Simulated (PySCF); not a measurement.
# SiH3 (silyl radical): a chain of runs

Wanted: a series of 19 runs (UPBE0-D4/def2-TZVP, UCCSD(T)/def2-TZVPP, URI-MP2/def2-QZVPP, UPBE-D4/def2-TZVPP, U-r2SCAN-D4/def2-TZVPP, UB3LYP-D4/def2-TZVPP, UPBE0-D4/def2-TZVPP, U-wB97M-V/def2-TZVPP, and more) of H3Si. The job is set up through a Python script.

Program for the calculation: PySCF 2.14.0.

1 further run of the same task is left out (for a faulty analytic Hessian).

**Experimental background.**

The silyl radical is a pyramid of $C_{3v}$ symmetry with three Si–H bonds and an unpaired electron in a silicon orbital of mixed 3s and 3p character; the values below are compiled ones from reference works. The 3p part of that orbital appears in ESR of the radical isolated in krypton, where the $^{29}\mathrm{Si}$ anisotropic coupling constant $B$ has a magnitude of $24$ G [5]. The isotropic $^{1}\mathrm{H}$ coupling of the matrix-trapped radical is $8.1$ G [6]. In krypton the radical rotates, and the observed $g_\perp = 2.005$ and $g_\parallel = 2.007$ [5] are motional averages, not the principal values of a fixed molecule.

The pyramid inverts through a planar form, and its umbrella mode $\nu_2$ ($A_1$) lies at $727.9\ \mathrm{cm^{-1}}$ in the gas [4]. This is an anharmonic interval in a double-well potential, so a harmonic frequency computed at the pyramidal minimum should lie above it.

For the energy of the bonds, the enthalpy of formation of the gas at $298$ K is given as $205.4 \pm 13$ kJ/mol [1] and as $200.4 \pm 2.5$ kJ/mol [2], which agree within their uncertainties. The $\mathrm{H_2Si{-}H}$ dissociation energy is listed as $268$ kJ/mol [3], which is low against the usual value of about $290$ kJ/mol and is doubtful as a benchmark. Adding an electron to the half-filled orbital releases $1.406$ eV, the electron affinity [3].

Sources

[1] a printed reference work, on heats of formation of free radicals
[2] a printed reference work, on enthalpies of formation of free radicals
[3] a printed reference work, on structure and properties of AH3 type molecules
[4] a printed reference work, on vibrational frequencies of pyramidal XH3 molecules
[5] a printed reference work, on ESR of matrix-isolated Group IV hydride radicals
[6] a printed reference work, on EPR hyperfine couplings of small inorganic radicals

This is context; the session makes no direct comparison.

## (1) The system as given

SiH3 has 4 atoms, charge 0, and is taken as a doublet. SMILES: `[SiH3]`. All atoms were displaced at random from a relaxed shape. The run starts from this shape.

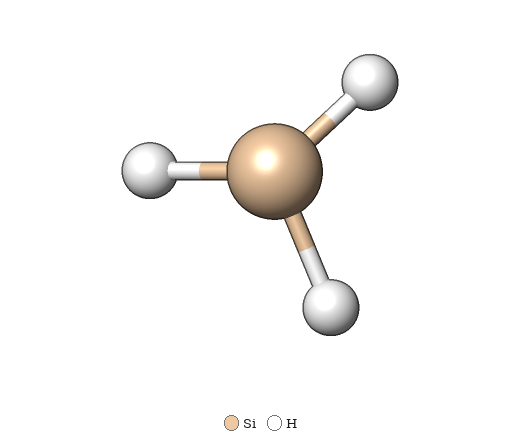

The structure, seen from a chosen angle (silicon light orange, hydrogen white).

## (2) A geometry optimisation at UPBE0-D4/def2-TZVP (density fitting with def2-universal-jkfit) (run 1)

The input, mol.xyz:

```xyz
4
H3Si
Si     0.335112    -0.027340    -0.079089
H      0.550793     0.716076     1.114784
H     -0.260376    -1.451367     0.075331
H     -0.616147     0.774495    -1.007867
```

The input, calc.py:

```python
from pyscf import gto, dft
from pyscf.geomopt.geometric_solver import kernel as optimise

mol = gto.M(
    atom='mol.xyz',
    max_memory=1860,
    charge=0,
    basis='def2-tzvp',
    verbose=3,
    spin=1,
)

ks = dft.UKS(mol)
ks.xc = 'pbe0'
ks = ks.density_fit(auxbasis='def2-universal-jkfit')
ks.conv_tol = 1e-09
ks.max_cycle = 100
ks.disp = 'd4'
ks.grids.level = 4
converged, mol_eq = optimise(ks, maxsteps=100)
print('converged:', converged)
print(mol_eq.tostring())

ks.reset(mol_eq)
mol = mol_eq
ks.kernel()
energy = ks.e_tot
print('Final energy', energy)
```

Command:

```console
OMP_NUM_THREADS=1 python calc.py
```

The program printed:

```text
maxiter                   100
----------------------------------------------------------
Custom engine selected.
Bonds will be generated from interatomic distances less than 1.20 times sum of covalent radii
12 internal coordinates being used (instead of 12 Cartesians)
Internal coordinate system (atoms numbered from 1):
Distance 1-2
Distance 1-3
Distance 1-4
Angle 2-1-3
Angle 2-1-4
Angle 3-1-4
Translation-X 1-4
Translation-Y 1-4
Translation-Z 1-4
Rotation-A 1-4
Rotation-B 1-4
Rotation-C 1-4
> ===== Optimization Info: ====
> Job type: Energy minimization
> Maximum number of optimization cycles: 100
> Initial / maximum trust radius (Angstrom): 0.100 / 0.300
> Convergence Criteria:
> Will converge when all 5 criteria are reached:
>  |Delta-E| < 1.00e-06
>  RMS-Grad  < 3.00e-04
>  Max-Grad  < 4.50e-04
>  RMS-Disp  < 1.20e-03
>  Max-Disp  < 1.80e-03
> === End Optimization Info ===

[... 8 lines left out ...]
WARN: Mole.unit (angstrom) is changed to Bohr
[... 1 line left out ...]
converged SCF energy = -291.105083346409  <S^2> = 0.75299344  2S+1 = 2.0029912
[... 8 lines left out ...]
Step    0 : Gradient = 3.045e-02/4.778e-02 (rms/max) Energy = -291.1050833464
[... 9 lines left out ...]
converged SCF energy = -291.109621053541  <S^2> = 0.7529711  2S+1 = 2.0029689
[... 18 lines left out ...]
converged SCF energy = -291.109768864589  <S^2> = 0.7530085  2S+1 = 2.0030062
[... 18 lines left out ...]
converged SCF energy = -291.109790146509  <S^2> = 0.75299404  2S+1 = 2.0029918
[... 18 lines left out ...]
converged SCF energy = -291.109790261973  <S^2> = 0.75299708  2S+1 = 2.0029948
[... 10 lines left out ...]
Converged! =D
[... 1 line left out ...]
converged: True
Si          0.29853296       -0.02911966       -0.13408448
H           0.55235036        0.67907584        1.14747693
H          -0.23604847       -1.39526648        0.10300870
H          -0.60545455        0.75717224       -1.01323396

converged SCF energy = -291.109790261974  <S^2> = 0.75299708  2S+1 = 2.0029948
Final energy -291.1097902619738
```

Wall time 20 s (1 thread of Arm Neoverse V2, shared host); peak memory 0.58 GiB.

The path in brief:

| step | energy from the first frame kept (eV) | largest force (eV/Å) |
| --- | --- | --- |
| 0 | 0.0000 | 2.4569 |
| 1 | -0.1235 | 0.1535 |
| 2 | -0.1275 | 0.0482 |
| 3 | -0.1281 | 0.0071 |
| 4 | -0.1281 | 0.0005 |

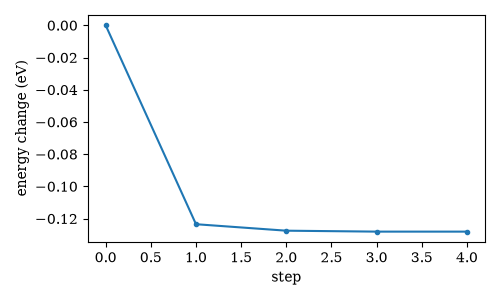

Energy along the run.

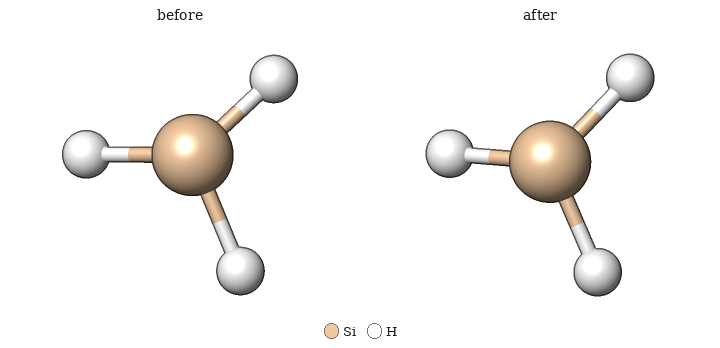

Before and after, at one scale.

After the run. Bond lengths: Si1–H2 1.486 Å, Si1–H3 1.486 Å, Si1–H4 1.486 Å. Angles: H2–Si1–H3 111.2°, H2–Si1–H4 111.2°, H3–Si1–H4 111.2°.

## (3) The energy at UCCSD(T)/def2-TZVPP (run 3)

The input, start.xyz:

```xyz
4
H3Si
Si     0.298533    -0.029120    -0.134084
H      0.552350     0.679076     1.147477
H     -0.236048    -1.395266     0.103009
H     -0.605455     0.757172    -1.013234
```

The input, job.py:

```python
# [SiH3]
from pyscf import gto, cc

system = gto.M(
    atom='start.xyz',
    verbose=3,
    basis='def2-tzvpp',
    spin=1,
    max_memory=1860,
)

myscf = system.UHF()
myscf.conv_tol = 1e-10
myscf.kernel()
if not myscf.converged:
    myscf = myscf.newton().run(myscf.mo_coeff, myscf.mo_occ)

mycc = cc.CCSD(myscf, frozen=5)
mycc.kernel()
e_t = mycc.ccsd_t()
e_tot = mycc.e_tot + e_t
print('Final energy', e_tot)
```

Command:

```console
OMP_NUM_THREADS=1 python job.py
```

The program printed:

```text
converged SCF energy = -290.637289316489  <S^2> = 0.75503651  2S+1 = 2.0050302
E(UCCSD) = -290.7803140892578  E_corr = -0.1430247727691601
UCCSD(T) correction = -0.00352580677869186
Final energy -290.78383989603645
```

Run time: 23 s. Hardware: 1 thread of Arm Neoverse V2, shared host; peak memory 1.9 GiB.

Runs 4 to 15 aren't shown in full; the table further down has their settings and results.

## (4) The singlet cation: the energy at PBE-D4/def2-TZVPP (run 16)

The input, calc.py:

```python
from pyscf import gto, dft

mol = gto.Mole()
mol.atom = 'Si 0.298533 -0.029120 -0.134084; H 0.552350 0.679076 1.147477; H -0.236048 -1.395266 0.103009; H -0.605455 0.757172 -1.013234'
mol.verbose = 3
mol.max_memory = 1860
mol.basis = 'def2-tzvpp'
mol.charge = 1
mol.build()

calc0 = dft.RKS(mol)
calc0.xc = 'pbe'
calc0.conv_tol = 1e-10
calc0.disp = 'd4'
calc0.grids.level = 5
calc0.kernel()
if not calc0.converged:
    calc0 = calc0.newton().run(calc0.mo_coeff, calc0.mo_occ)

energy = calc0.e_tot
print('Final energy', energy)
```

Command:

```console
OMP_NUM_THREADS=1 python calc.py
```

The program printed:

```text
converged SCF energy = -290.750717789809
Final energy -290.75071778980856
```

It took 4.5 s on 1 thread of Arm Neoverse V2, shared host; peak memory 0.39 GiB.

Runs 17 to 19 aren't shown in full; the table further down has their settings and results.

## (5) The singlet cation: a single-point energy at B3LYP/6-31G(d) (spherical functions) (run 20)

The input, calc.py:

```python
from pyscf import gto, dft

mol = gto.Mole()
mol.atom = '''
Si     0.564146    -0.055029    -0.253382
H      1.043790     1.283268     2.168417
H     -0.446066    -2.636671     0.194659
H     -1.144144     1.430848    -1.914735
'''
mol.verbose = 3
mol.unit = 'bohr'
mol.basis = '6-31g*'
mol.max_memory = 1860
mol.charge = 1
mol.build()

mf = dft.RKS(mol)
mf.xc = 'b3lyp'
mf.conv_tol = 1e-10
mf.grids.level = 5
mf.kernel()
if not mf.converged:
    mf = mf.newton().run(mf.mo_coeff, mf.mo_occ)

energy = mf.e_tot
print('E = %.10f Eh' % energy)
```

Command:

```console
OMP_NUM_THREADS=1 python calc.py
```

The program printed:

```text
converged SCF energy = -290.904440687451
E = -290.9044406875 Eh
```

It took 1.7 s on 1 thread of Arm Neoverse V2, shared host; peak memory 0.19 GiB.

## (6) The series

| run | level | task | integral approximation | partner | energy (Eh) | dipole moment (D) of the reference | HOMO energy (eV) | LUMO energy (eV) | wall time |
| --- | --- | --- | --- | --- | --- | --- | --- | --- | --- |
| 1 | UPBE0-D4/def2-TZVP (density fitting with def2-universal-jkfit) | optimise | def2-universal-jkfit | base | -291.109790 | 0.03 | -6.40 | -2.52 | 20 s |
| 3 | UCCSD(T)/def2-TZVPP | energy | none | base | -290.783840 | 0.06 | -9.18 | 1.14 | 23 s |
| 4 | URI-MP2/def2-QZVPP (density fitting with def2-universal-jkfit) | energy | def2-universal-jkfit | base | -290.768561 | 0.01 | -9.18 | 0.96 | 2.1 s |
| 5 | UPBE-D4/def2-TZVPP | energy | none | base | -291.078182 | 0.03 | -5.32 | -3.48 | 8.4 s |
| 6 | U-r2SCAN-D4/def2-TZVPP | energy | none | base | -291.207820 | 0.07 | -5.67 | -2.95 | 23 s |
| 7 | UB3LYP-D4/def2-TZVPP | energy | none | base | -291.265272 | 0.08 | -6.10 | -2.95 | 9.3 s |
| 8 | UPBE0-D4/def2-TZVPP | energy | none | base | -291.110306 | 0.03 | -6.41 | -2.52 | 9.6 s |
| 9 | U-wB97M-V/def2-TZVPP | energy | none | base | -291.197273 | 0.17 | -8.14 | -0.89 | 33 s |
| 10 | UB2PLYP/def2-TZVPP | energy | none | base | -291.109603 | 0.08 | -7.30 | -1.30 | 11 s |
| 11 | USVWN5/def2-TZVPP | energy | none | base | -290.036297 | 0.02 | -5.27 | -3.94 | 6.3 s |
| 12 | UM06-2X/def2-TZVPP | energy | none | base | -291.206995 | 0.17 | -7.18 | -2.58 | 24 s |
| 13 | UB3LYP/6-31G* (spherical functions) | energy | none | base | -291.230521 | 0.02 | -6.02 | -2.85 | 3.3 s |
| 14 | UHF/STO-3G | energy | none | base | -287.271001 | 0.62 | -6.61 | 6.64 | 0.67 s |
| 15 | CCSD(T)/def2-TZVPP | energy | none | cation | -290.461018 | – | -20.64 | -7.70 | 6 s |
| 16 | PBE-D4/def2-TZVPP | energy | none | cation | -290.750718 | – | -16.03 | -12.25 | 4.5 s |
| 17 | B3LYP-D4/def2-TZVPP | energy | none | cation | -290.937341 | – | -17.17 | -11.55 | 4.8 s |
| 18 | PBE0-D4/def2-TZVPP | energy | none | cation | -290.781319 | – | -17.36 | -11.24 | 4.8 s |
| 19 | wB97M-V/def2-TZVPP | energy | none | cation | -290.877990 | – | -19.61 | -9.16 | 19 s |
| 20 | B3LYP/6-31G* (spherical functions) | energy | none | cation | -290.904441 | – | -17.22 | -11.58 | 1.7 s |

## (7) What came out

| quantity | value |
| --- | --- |
| singlet cation, run 20: total energy | -290.90444 Eh |
| singlet cation, run 20: HOMO energy | -17.22 eV |
| singlet cation, run 20: LUMO energy | -11.58 eV |
| singlet cation, run 20: HOMO–LUMO gap | 5.64 eV |
| vertical ionisation energy (to the singlet cation), UCCSD(T)/def2-TZVPP | 8.784 eV |
| vertical ionisation energy (to the singlet cation), UPBE-D4/def2-TZVPP | 8.911 eV |
| vertical ionisation energy (to the singlet cation), UB3LYP-D4/def2-TZVPP | 8.923 eV |
| vertical ionisation energy (to the singlet cation), UPBE0-D4/def2-TZVPP | 8.952 eV |
| vertical ionisation energy (to the singlet cation), U-wB97M-V/def2-TZVPP | 8.688 eV |
| vertical ionisation energy (to the singlet cation), UB3LYP/6-31G* | 8.873 eV |

**Reading.** At UCCSD(T)/def2-TZVPP: removing an electron at fixed nuclei costs 8.78 eV (848 kJ/mol). Only the singlet of the ionised species was computed; a triplet could lie lower. At UPBE-D4/def2-TZVPP: the vertical ionisation energy comes to 8.91 eV (205 kcal/mol). At UB3LYP-D4/def2-TZVPP: the vertical ionisation energy comes to 8.92 eV (861 kJ/mol). At UPBE0-D4/def2-TZVPP: the vertical ionisation energy comes to 8.95 eV (864 kJ/mol). At U-wB97M-V/def2-TZVPP: the vertical ionisation energy comes to 8.69 eV (838 kJ/mol). Over runs 16, 17, 18, 19, 20 the HOMO–LUMO gap runs from 3.78 eV (PBE-D4/def2-TZVPP) to 10.45 eV (wB97M-V/def2-TZVPP). Totals of different functionals can't be ranked against each other. In run 14 the basis is minimal, so the values are rough. All runs together took 3.6 min, the longest 33 s.
